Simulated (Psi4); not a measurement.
# B2PLYP/aug-cc-pVDZ (density fitting for correlation) run of GeH3F (fluorogermane)

Aim: the vertical singlet–triplet gap of GeH3F (fluorogermane) at B2PLYP/aug-cc-pVDZ (density fitting for correlation), from 2 runs. 

The results are computed with Psi4 1.11.

1 further run of the same task is left out (set aside as unsound or not needed).

**Experimental background.**

Vibrational spectroscopy of the gas gives all six fundamentals of this C₃ᵥ molecule, here as compiled values. The Ge–H stretches lie at 2120.6 cm⁻¹ (ν₁, a₁) and 2131.8 cm⁻¹ (ν₄, e) [1]. The GeH₃ deformations follow at 859.0 cm⁻¹ (ν₂, a₁) and 874.2 cm⁻¹ (ν₅, e), the Ge–F stretch at 689.1 cm⁻¹ (ν₃, a₁) and the GeH₃ rock at 642.5 cm⁻¹ (ν₆, e) [1]. These are observed fundamentals, so they include anharmonicity. It matters most for the Ge–H stretches, where harmonic wavenumbers lie higher by very roughly 70 cm⁻¹.

Microwave and infrared spectroscopy together give a Ge–F bond length of 1.732 Å in the gas, also a compiled value [2]. Zero-point motion generally makes a bond length derived from rotational constants slightly longer than the equilibrium one, here by perhaps a few thousandths of an ångström.

Photoelectron spectroscopy of the gas gives a compiled vertical ionisation energy of 12.3 eV for the 2e orbital [3]. The label counts valence orbitals only, since an all-electron numbering would also include e orbitals of the germanium core. The matching calculated quantity is the energy difference between cation and neutral molecule, both at the neutral geometry; an adiabatic value would also include the relaxation of the cation.

Sources

[1] a printed reference work, on vibrational frequencies of small polyatomic molecules
[2] a printed reference work, on gas-phase molecular structures, bond lengths and angles
[3] a printed reference work, on photoelectron ionization energies of small inorganic molecules

This is context; the session makes no direct comparison.

## Step 1: Starting point

GeH3F has 5 atoms, charge 0, and is taken as a singlet. SMILES: `[F][GeH3]`. Geometry: relaxed at PBE0-D4/def2-TZVP.

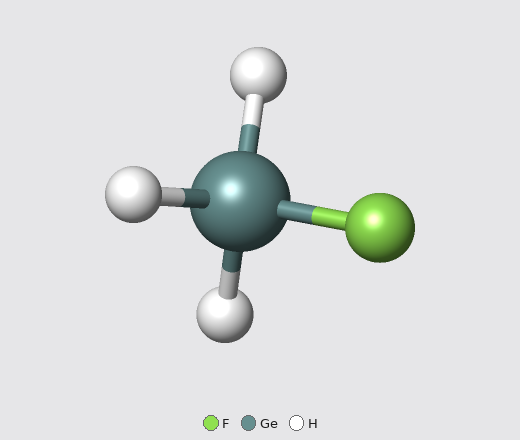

The structure, seen from a chosen angle (fluorine green, germanium teal, hydrogen white).

## Step 2: A single-point energy at B2PLYP/aug-cc-pVDZ (density fitting for correlation)

File input.inp:

```
memory 1.6 GB

molecule {
  0 1
  F     -1.046500     0.474300     1.162200
  Ge     0.068200    -0.041600    -0.072800
  H      1.331000    -0.512000     0.658600
  H     -0.627800    -1.178000    -0.831200
  H      0.325100     1.183600    -0.958100
  symmetry c1
}

set {
  basis aug-cc-pVDZ
  puream true
  e_convergence 1e-09
  d_convergence 1e-08
  scf_type pk
  dft_radial_points 99
  dft_spherical_points 590
  num_frozen_docc 10
}

energy('b2plyp')
```

On the command line:

```console
$ psi4 -i input.inp -o input.out -n 1
```

input.out:

```text
[...]
  Running in c1 symmetry.
[...]
  Nuclear repulsion =  126.699029936138061
[...]
  Multiplicity = 1
[...]
  Nalpha       = 22
  Nbeta        = 22
[...]
    Number of basis functions: 86
[...]
   @RKS iter   1: -2177.41027295738741   -3.29067e+00   1.39457e-02 ADIIS/DIIS
[...]
   @RKS iter  10: -2178.05911802863648   -1.81899e-12   1.86480e-09 DIIS
[...]
    Orbital Energies [Eh]
    ---------------------
    Doubly Occupied:
       1A   -401.541523     2A    -50.839743     3A    -45.181207
       4A    -45.180451     5A    -45.180450     6A    -25.342738
       7A     -6.678040     8A     -4.769427     9A     -4.765985
      10A     -4.765984    11A     -1.454026    12A     -1.440229
      13A     -1.440229    14A     -1.436227    15A     -1.436226
      16A     -1.301988    17A     -0.658807    18A     -0.504657
      19A     -0.504655    20A     -0.503966    21A     -0.406741
      22A     -0.406712
[...]
  @RKS Final Energy: -2178.05911802863648
   => Energetics <=
    Nuclear Repulsion Energy =            126.6990299361380607
    One-Electron Energy =               -3287.5558400801614880
    Two-Electron Energy =                1025.9277801448613445
    DFT Exchange-Correlation Energy =     -43.1300880294745639
    Empirical Dispersion Energy =           0.0000000000000000
    VV10 Nonlocal Energy =                  0.0000000000000000
    Total Energy =                      -2178.0591180286364761
[...]
 Multipole Moments:
 ------------------------------------------------------------------------------------
     Multipole            Electronic (a.u.)      Nuclear  (a.u.)        Total (a.u.)
 ------------------------------------------------------------------------------------
 L = 1.  Multiply by 2.5417464519 to convert [e a0] to [Debye]
 Dipole X            :          0.3538707            0.2320869            0.5859576
 Dipole Y            :         -0.1632051           -0.1077987           -0.2710038
 Dipole Z            :         -0.3924906           -0.2568343           -0.6493249
 Magnitude           :                                                    0.9156485
[...]
```

It took 16 s on 1 thread of Intel Xeon 6975P-C (Granite Rapids), shared host; peak memory 1.2 GiB.

## Step 3: The triplet, same level

File fgeh3.json:

```json
{
  "schema_name": "qcschema_input",
  "schema_version": 1,
  "molecule": {
    "schema_name": "qcschema_molecule",
    "schema_version": 2,
    "symbols": ["F", "Ge", "H", "H", "H"],
    "geometry": [-1.97759839, 0.8962971, 2.1962397, 0.12887932, -0.07861261, -0.13757206, 2.51522547, -0.96753978, 1.24457363, -1.18637006, -2.22609737, -1.57074035, 0.61434996, 2.23667984, -1.8105466],
    "molecular_charge": 0,
    "molecular_multiplicity": 3,
    "fix_symmetry": "c1",
    "fix_com": true,
    "fix_orientation": true
  },
  "driver": "energy",
  "model": {
    "method": "b2plyp",
    "basis": "aug-cc-pVDZ"
  },
  "keywords": {
    "reference": "uks",
    "puream": true,
    "e_convergence": 1e-09,
    "d_convergence": 1e-08,
    "scf_type": "pk",
    "dft_radial_points": 99,
    "dft_spherical_points": 590,
    "num_frozen_docc": 10,
    "maxiter": 100
  }
}
```

On the command line:

```console
$ psi4 --qcschema fgeh3.json -n 1 --memory 1600MB
```

stdout:

```text
[...]
  Running in c1 symmetry.
[...]
  Nuclear repulsion =  126.699030089755894
[...]
  Multiplicity = 3
[...]
  Nalpha       = 23
  Nbeta        = 21
[...]
    Number of basis functions: 86
[...]
   @UKS iter   1: -2177.04811906656323   -2.92852e+00   1.42697e-02 ADIIS/DIIS
[...]
   @UKS iter  36: -2177.77688514042848   -6.36646e-12   1.91250e-09 DIIS
[...]
   @S^2 Observed:                2.024327317E+00
[...]
    Orbital Energies [Eh]
    ---------------------
    Alpha Occupied:
       1A   -401.572834     2A    -50.871162     3A    -45.213520
       4A    -45.212303     5A    -45.211191     6A    -25.391816
       7A     -6.710697     8A     -4.804919     9A     -4.798914
      10A     -4.796389    11A     -1.487553    12A     -1.476662
      13A     -1.472424    14A     -1.471196    15A     -1.466450
      16A     -1.354089    17A     -0.723759    18A     -0.574762
      19A     -0.569119    20A     -0.541221    21A     -0.510954
      22A     -0.440144    23A     -0.129529
    Alpha Virtual:
      24A     -0.004228    25A      0.024461    26A      0.026712
[...]
  @UKS Final Energy: -2177.77688514042848
   => Energetics <=
    Nuclear Repulsion Energy =            126.6990300897558939
    One-Electron Energy =               -3285.8910461373652652
    Two-Electron Energy =                1024.4854768672257705
    DFT Exchange-Correlation Energy =     -43.0703459600455218
    Empirical Dispersion Energy =           0.0000000000000000
    VV10 Nonlocal Energy =                  0.0000000000000000
    Total Energy =                      -2177.7768851404289308
[...]
 Multipole Moments:
 ------------------------------------------------------------------------------------
     Multipole            Electronic (a.u.)      Nuclear  (a.u.)        Total (a.u.)
 ------------------------------------------------------------------------------------
 L = 1.  Multiply by 2.5417464519 to convert [e a0] to [Debye]
 Dipole X            :         12.0548444          -11.7310419            0.3238025
 Dipole Y            :         -5.0669904            4.5941131           -0.4728773
 Dipole Z            :        -13.4382451           13.2271381           -0.2111071
 Magnitude           :                                                    0.6107595
[...]
```

The result, in JSON:

```text
{
 "driver": "energy",
 "model": {
  "method": "b2plyp",
  "basis": "aug-cc-pVDZ"
 },
 "success": true,
 "return_result": -2177.8974611312997,
 "properties": {
  "calcinfo_nbasis": 86,
  "calcinfo_nmo": 86,
  "calcinfo_nalpha": 23,
  "calcinfo_nbeta": 21,
  "calcinfo_natom": 5,
  "nuclear_repulsion_energy": 126.6990300897559,
  "return_energy": -2177.8974611312997,
  "scf_one_electron_energy": -3285.8910461373653,
  "scf_two_electron_energy": 1024.4854768672258,
  "scf_xc_energy": -43.07034596004552,
  "scf_dipole_moment": [0.32380254184199586, -0.47287730862694133, -0.2111070561456394],
  "scf_total_energy": -2177.7768851404285,
  "scf_iterations": 36
 }
}
```

Run time: 49 s. Hardware: 1 thread of Intel Xeon 6975P-C (Granite Rapids), shared host; peak memory 1.2 GiB.

## Step 4: Summary of results

At B2PLYP/aug-cc-pVDZ (density fitting for correlation), 10 core orbitals frozen:

| quantity | value |
| --- | --- |
| singlet: total energy | -2178.17156 Eh |
| singlet: HOMO energy (SCF part's orbitals) | -11.07 eV |
| singlet: LUMO energy (SCF part's orbitals) | 0.19 eV |
| singlet: HOMO–LUMO gap (SCF part's orbitals) | 11.26 eV |
| triplet: total energy | -2177.89746 Eh |
| triplet: HOMO energy (SCF part's orbitals) (highest over α and β) | -3.52 eV |
| triplet: ⟨S²⟩ | 2.024 |
| vertical energy of the triplet above the singlet | 7.459 eV |

What this shows: At this shape the triplet lies 7.46 eV (720 kJ/mol) above the singlet.
